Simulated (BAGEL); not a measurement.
# NaCl (SMILES [Na][Cl]) at HF/3-21G (density fitting with qzvpp-jkfit)

Aim: the vertical electron affinity of NaCl at HF/3-21G (density fitting with qzvpp-jkfit), from 2 runs. 

The calculation is run with BAGEL 1.2.2.

3 further runs of the same task are left out: 3 set aside as unsound or not needed. Runs told in other sessions of the task aren't counted.

**Experimental background.**

The values below come from reference works and describe the free NaCl monomer, not the rock-salt crystal. As compiled figures, they suit a general check of a calculation better than a fine test. The equilibrium bond length is given as 2.36 Å [7] and, for Na³⁵Cl, as 236.1 pm [5], which agree within rounding. The rotational constant is 0.218 cm⁻¹ [9], as expected for the ³⁵Cl species at that distance. For the stretching vibration, the reference works give 366 cm⁻¹ [11] and, for Na³⁵Cl, 364.6 cm⁻¹ [5] and 380 cm⁻¹ [10]. The last is an old, rough figure and lies well above the usual harmonic wavenumber of about 365 cm⁻¹. The 364.6 cm⁻¹ value is labelled a fundamental [5], but it matches the harmonic constant; anharmonicity puts the true fundamental some 3 to 4 cm⁻¹ lower. It is therefore best compared with a calculated harmonic wavenumber.

The dipole moment is listed as 8.97 D [7], 9.00 D [8] and, for Na³⁵Cl, 30.05 × 10⁻³⁰ C m [5]; the last is equivalent to about 9.0 D. Bond energies depend on the dissociation limit chosen. Measured from the potential minimum, separation into Na⁺ and Cl⁻ takes 5.750 eV [4], whereas separation of Na³⁵Cl into neutral atoms takes 406 kJ/mol [5], or about 4.2 eV. The gap of about 1.5 eV is the ionisation energy of sodium less the electron affinity of chlorine, so the two figures are consistent. An experimental bond energy of 98 kcal/mol [6], about 410 kJ/mol, also fits the neutral limit. The first ionisation energy of the monomer is 8.92 ± 0.06 eV [1]. Its electron affinity is given as 0.727 ± 0.01 eV [2] and as 0.66 eV [3]; the lower figure is an older one, and the higher is to be preferred.

Sources

[1] a printed reference work, on gas-phase ionization energies and ion thermochemistry of chlorine compounds
[2] a printed reference work, on electron affinities of molecules and radicals
[3] a printed reference work, on molecular dipole moments, polarizabilities and electron affinities
[4] a printed reference work, on ionic bond model for alkali halide molecules
[5] a printed reference work, on ionic bonding in gas-phase alkali halide molecules
[6] a printed reference work, on polar covalence and bond energies of gaseous halides
[7] a printed reference work, on thermodynamic properties and molecular dipole moments tables
[8] a printed reference work, on bond lengths and dipole moments of small molecules
[9] a printed reference work, on rotational energy levels and spectroscopy of linear molecules
[10] a printed reference work, on molecular spectroscopy data for small molecules
[11] a printed reference work, on vibrational frequencies versus valence and coordination number

The runs below aren't set against these values.

## (1) The system as given

NaCl: 2 atoms, total charge 0, spin state singlet. As SMILES, `[Na][Cl]`. Geometry: relaxed at PBE0-D4/def2-TZVP.

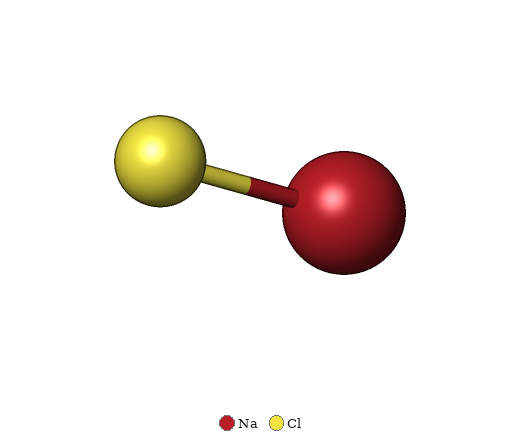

Viewed from a chosen angle; sodium red, chlorine yellow.

## (2) A single-point energy at HF/3-21G (density fitting with qzvpp-jkfit)

input.json reads:

```json
{ "bagel" : [

{
  "title" : "molecule",
  "basis" : "3-21g",
  "df_basis" : "qzvpp-jkfit",
  "angstrom" : true,
  "geometry" : [
    { "atom" : "Na", "xyz" : [      -0.989600,       0.304100,      -0.517000 ] },
    { "atom" : "Cl", "xyz" : [       1.019100,      -0.364200,       0.521000 ] }
  ]
},

{
  "title" : "hf"
},

{
  "title" : "print",
  "file" : "orbitals.molden",
  "orbitals" : true
}

]}
```

Launch:

```sh
BAGEL_NUM_THREADS=1 BAGEL input.json > input.out
```

Output:

```text
* using 1 threads per process

  ===============================================================
  ===============================================================

  *** Geometry ***

  { "atom" : "Na", "xyz" : [     -1.870073,      0.574666,     -0.976988 ] },
  { "atom" : "Cl", "xyz" : [      1.925820,     -0.688238,      0.984547 ] },

  Number of auxiliary basis functions:      240

  Since a DF basis is specified, we compute 2- and 3-index integrals:
    o Being stored without compression. Storage requirement is 0.001 GB

  Number of basis functions:       26
  Number of electrons      :       28

    * METHOD: MOLECULE                             0.05

  *** RHF ***

  === Nuclear Repulsion ===
    41.9707342653

      * DIIS with orbital gradients will be used.

  === RHF iteration (3-21g) ===
      0       -618.19451318          0.01661974           0.00
      1       -618.23688869          0.00555523           0.00
      2       -618.24223725          0.00052817           0.00
      3       -618.24229772          0.00012300           0.00
      4       -618.24230175          0.00002624           0.00
      5       -618.24230196          0.00000369           0.00
      6       -618.24230197          0.00000057           0.00
      7       -618.24230197          0.00000011           0.00
      8       -618.24230197          0.00000003           0.00
      9       -618.24230197          0.00000001           0.00
    * SCF iteration converged.

    * Permanent dipole moment:
           (    3.328924,    -1.107542,     1.720229) a.u.

    * METHOD: HF                                   0.10

    * METHOD: PRINT                                0.00

  ===============================================================
```

It took 0.28 s on 1 thread of Arm Neoverse N1, shared host.

## (3) The doublet anion at the same level

job.json reads:

```json
{ "bagel": [

{
  "title": "molecule",
  "basis": "3-21g",
  "df_basis": "qzvpp-jkfit",
  "angstrom": "true",
  "geometry": [
    { "atom": "Na", "xyz": [      -0.989600,       0.304100,      -0.517000 ] },
    { "atom": "Cl", "xyz": [       1.019100,      -0.364200,       0.521000 ] }
  ]
},

{
  "title": "uhf",
  "charge": -1,
  "nopen": 1
},

{
  "title": "print",
  "file": "orbitals.molden",
  "orbitals": "true"
}

]}
```

Launch:

```sh
BAGEL_NUM_THREADS=1 BAGEL job.json > job.out
```

Output:

```text
* using 1 threads per process

  ===============================================================
  ===============================================================

  *** Geometry ***

  { "atom" : "Na", "xyz" : [     -1.870073,      0.574666,     -0.976988 ] },
  { "atom" : "Cl", "xyz" : [      1.925820,     -0.688238,      0.984547 ] },

  Number of auxiliary basis functions:      240

  Since a DF basis is specified, we compute 2- and 3-index integrals:
    o Being stored without compression. Storage requirement is 0.001 GB

  Number of basis functions:       26
  Number of electrons      :       28

    * METHOD: MOLECULE                             0.06

  *** Open-shell HF ***

  === Nuclear Repulsion ===
    41.9707342653

      * DIIS with orbital gradients will be used.

  === UHF iteration (3-21g) ===
      0       -618.19734771          0.03348693           0.01
      1       -618.25294389          0.01234772           0.01
      2       -618.26096423          0.00431060           0.01
      3       -618.26230139          0.00112791           0.01
      4       -618.26273099          0.00011211           0.01
      5       -618.26273616          0.00003304           0.01
      6       -618.26273690          0.00000826           0.01
      7       -618.26273696          0.00000102           0.01
      8       -618.26273696          0.00000038           0.01
      9       -618.26273696          0.00000006           0.01
     10       -618.26273696          0.00000003           0.01
     11       -618.26273696          0.00000001           0.01
    * SCF iteration converged.

    * S^2 (UHF) is 0.7503

    * Permanent dipole moment:
           (   -1.183677,     0.393813,    -0.611668) a.u.

    * METHOD: UHF                                  0.16

    * METHOD: PRINT                                0.00

  ===============================================================
```

It took 0.36 s on 1 thread of Arm Neoverse N1, shared host.

## (4) Results

Level: HF/3-21G (density fitting with qzvpp-jkfit).

| quantity | value |
| --- | --- |
| singlet NaCl: total energy | -618.24230 Eh |
| singlet NaCl: dipole moment | 9.93 D |
| singlet NaCl: HOMO energy | -9.42 eV |
| singlet NaCl: LUMO energy | -0.52 eV |
| singlet NaCl: HOMO–LUMO gap | 8.90 eV |
| doublet anion: total energy | -618.26274 Eh |
| doublet anion: ⟨S²⟩ | 0.750 |
| vertical electron affinity (to the doublet anion) | 0.556 eV |

What this shows: At fixed nuclei the extra electron is bound by 0.56 eV (12.8 kcal/mol). The basis has no diffuse functions, so the error can be as large as this value.
